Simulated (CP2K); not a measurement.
**SCS-MP2/ccGRB-D (core potential, ngrids 4) run of GaCl (SMILES [Cl][Ga])**

Aim: the energy change on altering one bond length of GaCl at SCS-MP2/ccGRB-D (core potential, ngrids 4), from 2 runs. 

Program for the calculation: CP2K 2026.2.

4 further runs of the same task are left out: 1 that didn't finish, 3 set aside as unsound or not needed. Runs told in other sessions of the task aren't counted.

**Experimental background.**

Q: How long is the bond?
A: Electronic spectroscopy of the gaseous diatomic gives an equilibrium length r_e of 2.2017 Å for ⁶⁹Ga³⁵Cl in its ¹Σ ground state, as compiled in a reference work [1].

Q: What is the vibrational frequency?
A: The compiled harmonic wavenumber ω_e is 365.3 cm⁻¹ for the same isotopologue and state, also from electronic spectroscopy [1]. It is the harmonic constant, not the observed fundamental.

Q: How strong is the bond?
A: The compiled dissociation energy D₀ of ⁶⁹Ga³⁵Cl is 475 kJ/mol [1]. An older compilation gives 4.9 eV [2], which is the same within rounding. A well depth calculated without spin-orbit coupling should lie above D₀ by roughly 12 kJ/mol, about 2 from zero-point energy and 10 from the spin-orbit lowering of the separated atoms.

Q: Where does the molecule absorb in the ultraviolet?
A: Molecular absorption spectrometry of the gas uses a band at 248.2 nm [2].

Q: What are the nuclear quadrupole couplings?
A: For gallium, a compiled microwave value of e²Qq is −84.7 MHz [3]; a second compilation lists the same magnitude, without the sign, for ⁶⁹Ga [4]. It is an old value and outdated: later work gives a larger magnitude, roughly 92 MHz. For chlorine, the compiled microwave value is −20 MHz [3], also old and doubtful, since later work gives a smaller magnitude.

Sources

[1] a printed reference work, on Group 13 diatomic hydrides and halides
[2] a printed reference work, on molecular absorption spectrometry of diatomic metal halides
[3] a printed reference work, on nuclear quadrupole coupling in group III compounds
[4] a printed reference work, on nuclear quadrupole resonance data for metal compounds

This is context; the session makes no direct comparison.

## 1. The molecule

The species is GaCl (2 atoms), meant as a singlet with charge 0. As SMILES, `[Cl][Ga]`. The coordinates come from a PBE0-D4/def2-TZVP relaxation.

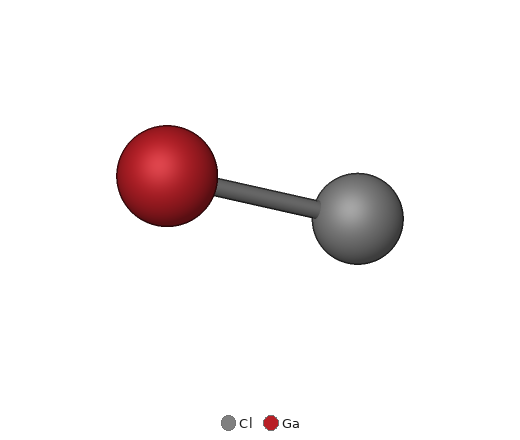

Viewed from a chosen angle; chlorine grey, gallium red.

## 2. A single-point energy at SCS-MP2/ccGRB-D (core potential, ngrids 4)

File gas.inp:

```
&global
  project_name gas
  run_type ENERGY
  print_level MEDIUM
&end global

&force_eval
  method QS
  &dft
    basis_set_file_name BASIS_ccGRB_UZH
    potential_file_name POTENTIAL_UZH
    # Quickstep
    &qs
      method GPW
      eps_default 1.0E-10
    &end qs
    # real-space grids
    &mgrid
      cutoff 350
      rel_cutoff 40
      ngrids 4
    &end mgrid
    &poisson
      periodic NONE
      poisson_solver MULTIPOLE
    &end poisson
    &scf
      scf_guess ATOMIC
      eps_scf 1.0E-06
      max_scf 40
      &ot
        minimizer DIIS
        preconditioner FULL_ALL
      &end ot
      &outer_scf
        eps_scf 1.0E-06
        max_scf 8
      &end outer_scf
    &end scf
    # functional
    &xc
      &xc_functional NONE
      &end xc_functional
      # exact exchange
      &hf
        fraction 1
        &screening
          eps_schwarz 1.0E-09
        &end screening
        &memory
          max_memory 1050
        &end memory
      &end hf
      # correlation from orbitals
      &wf_correlation
        &mp2
          method DIRECT_CANONICAL
        &end mp2
        scale_s 1.2
        scale_t 0.333333
        memory 900
      &end wf_correlation
    &end xc
    # extra output
    &print
      &moments
        periodic F
        reference COM
        max_moment 1
      &end moments
      &mo_cubes
        nlumo 1
        nhomo -1
        write_cube F
      &end mo_cubes
      &hirshfeld OFF
      &end hirshfeld
    &end print
  &end dft
  # atoms, cell and kinds
  &subsys
    # vacuum box
    &cell
      abc 7 7 9.2
      periodic NONE
    &end cell
    &coord
      Cl     0.000000     0.000000    -0.023560
      Ga     0.000000     0.000000     2.192160
    &end coord
    &topology
      &center_coordinates
      &end center_coordinates
    &end topology
    &kind Cl
      basis_set ccGRB-D-q7
      potential GTH-PBE0-q7
    &end kind
    &kind Ga
      basis_set ccGRB-D-q13
      potential GTH-PBE0-q13
    &end kind
  &end subsys
&end force_eval
```

The run is started by

```
$ OMP_NUM_THREADS=1 cp2k.psmp gas.inp > gas.out
```

Standard output:

```text
CP2K| version string:                                       CP2K version 2026.2
[...]
 GLOBAL| Method name                                                        CP2K
[...]
 GLOBAL| Run type                                                         ENERGY
[...]
 DFT| Spin restricted Kohn-Sham (RKS) calculation                            RKS
 DFT| Multiplicity                                                             1
[...]
 DFT| Charge                                                                   0
[...]
 QS| Method:                                                                 GPW
[...]
 QS| Density cutoff [a.u.]:                                                175.0
[...]
 QS| Relative density cutoff [a.u.]:                                        20.0
[...]
                             - Atoms:                                          2
[...]
                             - Spherical basis functions:                     31
[...]
 Number of electrons:                                                         20
[...]
     1 OT DIIS     0.15E+00    1.3     0.22996456       -86.8562481407 -8.69E+01
[...]
    16 OT DIIS     0.15E+00    0.1     0.00000077       -88.0645963653 -1.16E-10
  *** SCF run converged in    16 steps ***
[...]
  Overlap energy of the core charge distribution:               0.00000000129576
  Self energy of the core charge distribution:               -131.03872137333872
  Core Hamiltonian energy:                                     36.08465212540149
  Hartree energy:                                              17.23503985263780
  Exchange-correlation energy:                                  0.00000000000000
  Hartree-Fock Exchange energy:                               -10.34556697131573
  Total energy:                                               -88.06459636531939
[...]
                     Mulliken Population Analysis
 #  Atom  Element  Kind  Atomic population                           Net charge
       1     Cl       1          7.396113                             -0.396113
       2     Ga       2         12.603887                              0.396113
 # Total charge                             20.000000                 -0.000000
[...]
  Dipole moment [Debye]
    X=  0.6327833E-05 Y= -0.3869637E-05 Z=  0.2441790E+01  Total=      2.4417902
[...]
 HOMO - LUMO gap [eV] :   10.745055
[...]
 ENERGY| Total FORCE_EVAL ( QS ) energy [hartree]            -88.258796951665659
[...]
```

It took 5.1 s on 1 thread of Arm Neoverse V1, shared host; peak memory 0.35 GiB.

## 3. The distorted shape at the same level

File gas.inp:

```
&FORCE_EVAL
  METHOD Quickstep
  &DFT
    BASIS_SET_FILE_NAME BASIS_ccGRB_UZH
    POTENTIAL_FILE_NAME POTENTIAL_UZH
    &QS
      METHOD GPW
      EPS_DEFAULT 1.0E-10
    &END QS
    &MGRID
      CUTOFF 350
      REL_CUTOFF 40
      NGRIDS 4
    &END MGRID
    &POISSON
      PERIODIC NONE
      POISSON_SOLVER MULTIPOLE
    &END POISSON
    &SCF
      SCF_GUESS ATOMIC
      EPS_SCF 1.0E-06
      MAX_SCF 40
      &OT
        MINIMIZER DIIS
        PRECONDITIONER FULL_ALL
      &END OT
      &OUTER_SCF
        EPS_SCF 1.0E-06
        MAX_SCF 8
      &END OUTER_SCF
    &END SCF
    &XC
      &XC_FUNCTIONAL NONE
      &END XC_FUNCTIONAL
      &HF
        FRACTION 1
        &SCREENING
          EPS_SCHWARZ 1.0E-09
        &END SCREENING
        &MEMORY
          MAX_MEMORY 1050
        &END MEMORY
      &END HF
      &WF_CORRELATION
        &MP2
          METHOD DIRECT_CANONICAL
        &END MP2
        SCALE_S 1.2
        SCALE_T 0.333333
        MEMORY 900
      &END WF_CORRELATION
    &END XC
    &PRINT
      &MOMENTS
        PERIODIC F
        REFERENCE COM
        MAX_MOMENT 1
      &END MOMENTS
      &MO_CUBES
        NLUMO 1
        NHOMO -1
        WRITE_CUBE F
      &END MO_CUBES
      &HIRSHFELD OFF
      &END HIRSHFELD
    &END PRINT
  &END DFT
  &SUBSYS
    &CELL
      ABC 7 7 9
      PERIODIC NONE
    &END CELL
    &COORD
      Cl     0.000000     0.000000     0.198060
      Ga     0.000000     0.000000     2.192160
    &END COORD
    &TOPOLOGY
      &CENTER_COORDINATES
      &END CENTER_COORDINATES
    &END TOPOLOGY
    &KIND Cl
      BASIS_SET ccGRB-D-q7
      POTENTIAL GTH-PBE0-q7
    &END KIND
    &KIND Ga
      BASIS_SET ccGRB-D-q13
      POTENTIAL GTH-PBE0-q13
    &END KIND
  &END SUBSYS
&END FORCE_EVAL

&GLOBAL
  PROJECT_NAME gas
  RUN_TYPE ENERGY
  PRINT_LEVEL MEDIUM
&END GLOBAL
```

The run is started by

```
$ OMP_NUM_THREADS=1 cp2k.psmp -i gas.inp -o gas.out
```

Standard output:

```text
CP2K| version string:                                       CP2K version 2026.2
[...]
 GLOBAL| Method name                                                        CP2K
[...]
 GLOBAL| Run type                                                         ENERGY
[...]
 DFT| Spin restricted Kohn-Sham (RKS) calculation                            RKS
 DFT| Multiplicity                                                             1
[...]
 DFT| Charge                                                                   0
[...]
 QS| Method:                                                                 GPW
[...]
 QS| Density cutoff [a.u.]:                                                175.0
[...]
 QS| Relative density cutoff [a.u.]:                                        20.0
[...]
                             - Atoms:                                          2
[...]
                             - Spherical basis functions:                     31
[...]
 Number of electrons:                                                         20
[...]
     1 OT DIIS     0.15E+00    1.3     0.20171481       -86.9481710521 -8.69E+01
[...]
    14 OT DIIS     0.15E+00    0.1     0.00000082       -88.0452393820 -3.44E-10
  *** SCF run converged in    14 steps ***
[...]
  Overlap energy of the core charge distribution:               0.00000009321944
  Self energy of the core charge distribution:               -131.03872137333872
  Core Hamiltonian energy:                                     36.24961693368279
  Hartree energy:                                              17.13448050241099
  Exchange-correlation energy:                                  0.00000000000000
  Hartree-Fock Exchange energy:                               -10.39061553796350
  Total energy:                                               -88.04523938198901
[...]
                     Mulliken Population Analysis
 #  Atom  Element  Kind  Atomic population                           Net charge
       1     Cl       1          7.263382                             -0.263382
       2     Ga       2         12.736618                              0.263382
 # Total charge                             20.000000                  0.000000
[...]
  Dipole moment [Debye]
    X= -0.3469216E-07 Y= -0.1353762E-04 Z=  0.4905265E+00  Total=      0.4905265
[...]
 HOMO - LUMO gap [eV] :   10.632630
[...]
 ENERGY| Total FORCE_EVAL ( QS ) energy [hartree]            -88.238752063744755
[...]
```

Run time: 4.8 s. Hardware: 1 thread of Arm Neoverse V1, shared host; peak memory 0.35 GiB.

## 4. Outcome

Level: SCS-MP2/ccGRB-D (core potential, ngrids 4).

```
                                                                quantity         value
                                               first shape: total energy  -88.25880 Eh
    first shape: dipole moment (of the density that the program reports)        2.44 D
                        first shape: HOMO energy (Hartree–Fock orbitals)      -9.64 eV
                        first shape: LUMO energy (Hartree–Fock orbitals)       1.10 eV
                      first shape: HOMO–LUMO gap (Hartree–Fock orbitals)      10.75 eV
                                         first shape: correlation energy    -194.2 mEh
                                           distorted shape: total energy  -88.23875 Eh
distorted shape: dipole moment (of the density that the program reports)        0.49 D
                    distorted shape: HOMO energy (Hartree–Fock orbitals)      -9.10 eV
                    distorted shape: LUMO energy (Hartree–Fock orbitals)       1.53 eV
                  distorted shape: HOMO–LUMO gap (Hartree–Fock orbitals)      10.63 eV
                                     distorted shape: correlation energy    -193.5 mEh
     energy change with the Cl1–Ga2 bond shortened from 2.216 to 1.994 Å      0.545 eV
```

What this shows: With the Cl1–Ga2 bond shortened from 2.216 to 1.994 Å the energy rises by 0.55 eV (12.6 kcal/mol). The first shape isn't relaxed at this level, so the change isn't measured from a minimum.
